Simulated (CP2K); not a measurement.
# SiH4 (silane) at HF/3-21G

Aim: the energy change on altering one bond length of SiH4 (silane) at HF/3-21G, from 2 runs. 

The calculation is run with CP2K 2026.2.

3 further runs of the same task are left out: 2 that didn't finish, 1 set aside as unsound or not needed.

**Experimental background.**

All values here are for the gas-phase molecule and come from reference works, so they suit general comparison rather than fine tests. The Si–H bond length is given as 1.480 ± 0.005 Å [3], with 1.479 Å [1] and 1.481 Å [2] beside it.

The vibrational fundamentals include the symmetric stretch ν₁ (a₁) at 2187.0 cm⁻¹, the antisymmetric stretch ν₃ (t₂) at 2190.6 cm⁻¹ and the bend ν₄ (t₂) at 914.2 cm⁻¹ [7]. Anharmonicity puts the observed stretches roughly 80 cm⁻¹ below harmonic frequencies, far more than the gap between the two.

The standard enthalpy of formation of the gas is 34.3 kJ/mol [4]; another compilation gives 8.2 kcal/mol at 298.15 K [6], which is the same value within rounding. Relative to a static reaction energy from solid silicon and H₂, zero-point motion raises the enthalpy by about 20 kJ/mol, and thermal terms at room temperature lower it by about 10 kJ/mol.

The first ionisation energy is 11.00 ± 0.02 eV [10]. This corresponds to the adiabatic threshold; vertical ionisation lies more than 1 eV higher, because the cation distorts strongly from the tetrahedral shape.

For the Si 2p core level, Rydberg series limits in soft X-ray absorption lie at 107.2 eV (2p₃/₂) and 107.8 eV (2p₁/₂) [9]. The difference of 0.6 eV is the spin-orbit splitting. Photoelectron spectroscopy gives a Si 2p binding energy of 107.1 eV [12], slightly below both limits.

Gas-kinetic measurements give Arrhenius activation energies for hydrogen abstraction. For attack by CF₃ they are 4.9 kcal/mol with SiH₄ and 6.0 kcal/mol with SiD₄; for CH₃ they are 6.9 and 8.2 kcal/mol [8]. Deuteration thus raises the activation energy by 1.1 and 1.3 kcal/mol, in the direction expected from the lower zero-point energy of the Si–D bond. These are fitted rate parameters, not classical barrier heights.

The remaining values are less secure. The bend ν₂ (e) is listed at 974.6 cm⁻¹ [7], a little above the usual value of about 970 cm⁻¹. Stretching frequencies of 2180 cm⁻¹ (symmetric) and 2183 cm⁻¹ (antisymmetric) [1] are old and several cm⁻¹ too low. A formation enthalpy of 30.54 kJ/mol [5] is likewise an older figure, below the now usual 34 kJ/mol. The average dipole polarizability of 5.44 × 10⁻²⁴ cm³ [11] is unusually high, the usual value being about 4.8 × 10⁻²⁴ cm³.

Sources

[1] a printed reference work, on XH stretching frequencies of simple hydrides
[2] a printed reference work, on equilibrium geometries of small hydride molecules
[3] a printed reference work, on bond lengths and angles of inorganic molecules
[4] a printed reference work, on standard thermodynamic data of inorganic substances
[5] a printed reference work, on standard thermochemical data of inorganic and organic substances
[6] a printed reference work, on standard thermochemical properties of inorganic compounds
[7] a printed reference work, on vibrational frequencies of small polyatomic molecules
[8] a printed reference work, on gas-phase hydrogen abstraction by radicals from silanes
[9] a printed reference work, on synchrotron absorption and photoionization spectroscopy of molecules
[10] a printed reference work, on ionisation energies of gas-phase atoms and small molecules
[11] a printed reference work, on average electric dipole polarizabilities of molecules
[12] a printed reference work, on core-level binding energies from photoelectron spectroscopy

This is context; the session makes no direct comparison.

## (1) Starting point

SiH4: 5 atoms, total charge 0, spin state singlet. SMILES: `[SiH4]`. The coordinates come from a PBE0-D4/def2-TZVP relaxation.

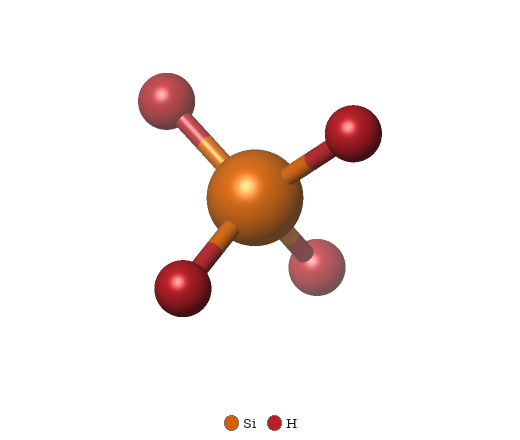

Viewed from a chosen angle; silicon orange, hydrogen red.

## (2) The energy at HF/3-21G

run.inp reads:

```
&GLOBAL
 PROJECT_NAME run
 RUN_TYPE ENERGY
 PRINT_LEVEL MEDIUM
&END GLOBAL

&FORCE_EVAL
 METHOD Quickstep
 &DFT
  BASIS_SET_FILE_NAME ./3_21g.basis
  POTENTIAL_FILE_NAME POTENTIAL
  CHARGE 0
  MULTIPLICITY 1
  &QS
   METHOD GAPW
   EPS_DEFAULT 1.0E-10
  &END QS
  &MGRID
   CUTOFF 280
   REL_CUTOFF 50
   NGRIDS 4
  &END MGRID
  &POISSON
   PERIODIC NONE
   POISSON_SOLVER MULTIPOLE
  &END POISSON
  &SCF
   SCF_GUESS ATOMIC
   EPS_SCF 1.0E-07
   MAX_SCF 150
   ADDED_MOS 3
   &DIAGONALIZATION
    ALGORITHM STANDARD
   &END DIAGONALIZATION
   &MIXING
    METHOD DIRECT_P_MIXING
    ALPHA 0.4
   &END MIXING
  &END SCF
  &XC
   &XC_FUNCTIONAL NONE
   &END XC_FUNCTIONAL
   &HF
    FRACTION 1
    &SCREENING
     EPS_SCHWARZ 1.0E-10
     SCREEN_ON_INITIAL_P F
    &END SCREENING
    &INTERACTION_POTENTIAL
     POTENTIAL_TYPE COULOMB
    &END INTERACTION_POTENTIAL
    &MEMORY
     MAX_MEMORY 1050
    &END MEMORY
   &END HF
  &END XC
  &PRINT
   &MOMENTS
    PERIODIC F
    REFERENCE COM
    MAX_MOMENT 1
   &END MOMENTS
   &MO ON
    ENERGIES T
    OCCUPATION_NUMBERS T
    NDIGITS 6
    &EACH
     QS_SCF 0
    &END EACH
    ADD_LAST NUMERIC
   &END MO
   &LOWDIN ON
   &END LOWDIN
   &HIRSHFELD OFF
   &END HIRSHFELD
   &MO_MOLDEN ON
    NDIGITS 8
   &END MO_MOLDEN
  &END PRINT
 &END DFT
 &SUBSYS
  &CELL
   ABC [angstrom] 9.3 9.1 9.2
   PERIODIC NONE
  &END CELL
  &COORD
   SCALED T
   Si   0.51953763   0.46464286   0.52127717
   H    0.62358065   0.38899451   0.61812500
   H    0.37641935   0.46957692   0.59259239
   H    0.50823656   0.38329121   0.38187500
   H    0.56991398   0.61670879   0.49257065
  &END COORD
  &KIND Si
   BASIS_SET 3-21G
   POTENTIAL ALL
   LEBEDEV_GRID 194
   RADIAL_GRID 100
  &END KIND
  &KIND H
   BASIS_SET 3-21G
   POTENTIAL ALL
   LEBEDEV_GRID 194
   RADIAL_GRID 100
  &END KIND
 &END SUBSYS
&END FORCE_EVAL
```

Run with:

```bash
$ OMP_NUM_THREADS=1 cp2k.psmp -i run.inp > run.out 2>&1
```

Standard output:

```text
CP2K| version string:                                       CP2K version 2026.2
[...]
 GLOBAL| Method name                                                        CP2K
[...]
 GLOBAL| Run type                                                         ENERGY
[...]
 DFT| Spin restricted Kohn-Sham (RKS) calculation                            RKS
 DFT| Multiplicity                                                             1
[...]
 DFT| Charge                                                                   0
[...]
 QS| Method:                                                                GAPW
[...]
 QS| Density cutoff [a.u.]:                                                140.0
[...]
 QS| Relative density cutoff [a.u.]:                                        25.0
[...]
                             - Atoms:                                          5
[...]
                             - Spherical basis functions:                     21
[...]
 Number of electrons:                                                         18
[...]
     1 P_Mix/Diag. 0.40E+00    0.3     0.47773498      -289.5434656812 -2.90E+02
[...]
    14 DIIS/Diag.  0.59E-08    0.2     9.5191E-09      -289.6876314091 -5.68E-14
  *** SCF run converged in    14 steps ***
[...]
  Overlap energy of the core charge distribution:               0.00000012880154
  Self energy of the core charge distribution:               -131.30230308020512
  Core Hamiltonian energy:                                   -158.43894245767791
  Hartree energy:                                              35.80817177428158
  Exchange-correlation energy:                                  0.00000000000000
  Hartree-Fock Exchange energy:                               -21.69029011718296
[...]
                     Mulliken Population Analysis
 #  Atom  Element  Kind  Atomic population                           Net charge
       1     Si       1         13.272956                              0.727044
       2     H        2          1.182020                             -0.182020
       3     H        2          1.181676                             -0.181676
       4     H        2          1.181756                             -0.181756
       5     H        2          1.181592                             -0.181592
 # Total charge                             18.000000                 -0.000000
[...]
  Dipole moment [Debye]
    X= -0.1205249E-02 Y=  0.1702494E-02 Z= -0.1677824E-02  Total=      0.0026770
 ENERGY| Total FORCE_EVAL ( QS ) energy [hartree]           -289.687631409129381
[...]
```

Wall time 4.8 s (1 thread of Intel Xeon Platinum 8488C (Sapphire Rapids), shared host); peak memory 0.48 GiB.

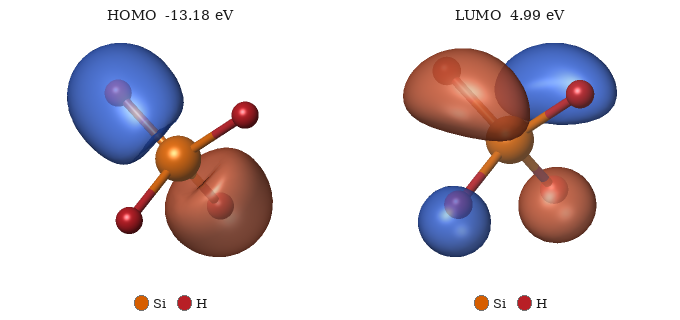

Frontier orbitals of this run, surfaces at ±0.2 Å^-3/2.

## (3) The distorted shape, same level

molecule.xyz reads:

```xyz
5

Si    -0.374786    -1.106999     0.211172
H      0.592814    -1.795399     1.102172
H     -1.705786    -1.062099     0.867272
H     -0.479886    -1.847299    -1.071328
H      0.468500     1.383800    -0.264200
```

gas.inp reads:

```
&GLOBAL
 PROJECT gas
 RUN_TYPE ENERGY
 PRINT_LEVEL MEDIUM
&END GLOBAL

&FORCE_EVAL
 METHOD QUICKSTEP
 &DFT
  BASIS_SET_FILE_NAME ./3_21g.basis
  POTENTIAL_FILE_NAME POTENTIAL
  &QS
   METHOD GAPW
   EPS_DEFAULT 1.0E-10
  &END QS
  &MGRID
   CUTOFF 280
   REL_CUTOFF 50
   NGRIDS 4
  &END MGRID
  &POISSON
   PERIODIC NONE
   POISSON_SOLVER MULTIPOLE
  &END POISSON
  &SCF
   SCF_GUESS ATOMIC
   EPS_SCF 1.0E-07
   MAX_SCF 150
   ADDED_MOS 3
   &DIAGONALIZATION
    ALGORITHM STANDARD
   &END DIAGONALIZATION
   &MIXING
    METHOD DIRECT_P_MIXING
    ALPHA 0.4
   &END MIXING
  &END SCF
  &XC
   &XC_FUNCTIONAL NONE
   &END XC_FUNCTIONAL
   &HF
    FRACTION 1
    &SCREENING
     EPS_SCHWARZ 1.0E-10
    &END SCREENING
    &MEMORY
     MAX_MEMORY 1050
    &END MEMORY
   &END HF
  &END XC
  &PRINT
   &MOMENTS
    PERIODIC F
    REFERENCE COM
    MAX_MOMENT 1
   &END MOMENTS
   &MO ON
    ENERGIES T
    OCCUPATION_NUMBERS T
    NDIGITS 6
    &EACH
     QS_SCF 0
    &END EACH
    ADD_LAST NUMERIC
   &END MO
   &LOWDIN ON
   &END LOWDIN
   &HIRSHFELD OFF
   &END HIRSHFELD
  &END PRINT
 &END DFT
 &SUBSYS
  &CELL
   ABC 9.3 10.2 9.2
   PERIODIC NONE
  &END CELL
  &TOPOLOGY
   COORD_FILE_NAME molecule.xyz
   COORD_FILE_FORMAT XYZ
   &CENTER_COORDINATES
   &END CENTER_COORDINATES
  &END TOPOLOGY
  &KIND Si
   BASIS_SET 3-21G
   POTENTIAL ALL
   LEBEDEV_GRID 194
   RADIAL_GRID 100
  &END KIND
  &KIND H
   BASIS_SET 3-21G
   POTENTIAL ALL
   LEBEDEV_GRID 194
   RADIAL_GRID 100
  &END KIND
 &END SUBSYS
&END FORCE_EVAL
```

Run with:

```bash
$ OMP_NUM_THREADS=1 cp2k.psmp gas.inp > gas.out
```

Standard output:

```text
CP2K| version string:                                       CP2K version 2026.2
[...]
 GLOBAL| Method name                                                        CP2K
[...]
 GLOBAL| Run type                                                         ENERGY
[...]
 DFT| Spin restricted Kohn-Sham (RKS) calculation                            RKS
 DFT| Multiplicity                                                             1
[...]
 DFT| Charge                                                                   0
[...]
 QS| Method:                                                                GAPW
[...]
 QS| Density cutoff [a.u.]:                                                140.0
[...]
 QS| Relative density cutoff [a.u.]:                                        25.0
[...]
                             - Atoms:                                          5
[...]
                             - Spherical basis functions:                     21
[...]
 Number of electrons:                                                         18
[...]
     1 P_Mix/Diag. 0.40E+00    0.3     0.37769256      -289.2924374222 -2.89E+02
[...]
    13 DIIS/Diag.  0.49E-07    0.2     0.00000003      -289.5538285741 -2.27E-13
  *** SCF run converged in    13 steps ***
[...]
  Overlap energy of the core charge distribution:               0.00000009663141
  Self energy of the core charge distribution:               -131.30230308020512
  Core Hamiltonian energy:                                   -158.70680524818633
  Hartree energy:                                              36.12638146595331
  Exchange-correlation energy:                                  0.00000000000000
  Hartree-Fock Exchange energy:                               -21.51305281231894
[...]
                     Mulliken Population Analysis
 #  Atom  Element  Kind  Atomic population                           Net charge
       1     Si       1         13.413046                              0.586954
       2     H        2          1.164727                             -0.164727
       3     H        2          1.163639                             -0.163639
       4     H        2          1.164740                             -0.164740
       5     H        2          1.093847                             -0.093847
 # Total charge                             18.000000                  0.000000
[...]
  Dipole moment [Debye]
    X= -0.4928055E+00 Y= -0.1434965E+01 Z=  0.2767333E+00  Total=      1.5422590
 ENERGY| Total FORCE_EVAL ( QS ) energy [hartree]           -289.553828574105466
[...]
```

Wall time 5.1 s (1 thread of Intel Xeon Platinum 8488C (Sapphire Rapids), shared host); peak memory 0.52 GiB.

## (4) What came out

At HF/3-21G:

```
                                                          quantity          value
                                         first shape: total energy  -289.68763 Eh
                                        first shape: dipole moment         0.00 D
                                          first shape: HOMO energy      -13.18 eV
                                          first shape: LUMO energy        4.99 eV
                                        first shape: HOMO–LUMO gap       18.17 eV
                                     distorted shape: total energy  -289.55383 Eh
                                    distorted shape: dipole moment         1.54 D
                                      distorted shape: HOMO energy       -9.15 eV
                                      distorted shape: LUMO energy        0.57 eV
                                    distorted shape: HOMO–LUMO gap        9.72 eV
energy change with the Si1–H5 bond stretched from 1.485 to 2.672 Å       3.641 eV
```

What this shows: One bond (distorted shape) is far stretched, which a spin-restricted single reference describes badly; a broken-symmetry solution may lie lower. With the Si1–H5 bond stretched from 1.485 to 2.672 Å the energy rises by 3.64 eV (84 kcal/mol). The first shape isn't relaxed at this level, so the change isn't measured from a minimum. A restricted reference can't describe the breaking bond well at this length.
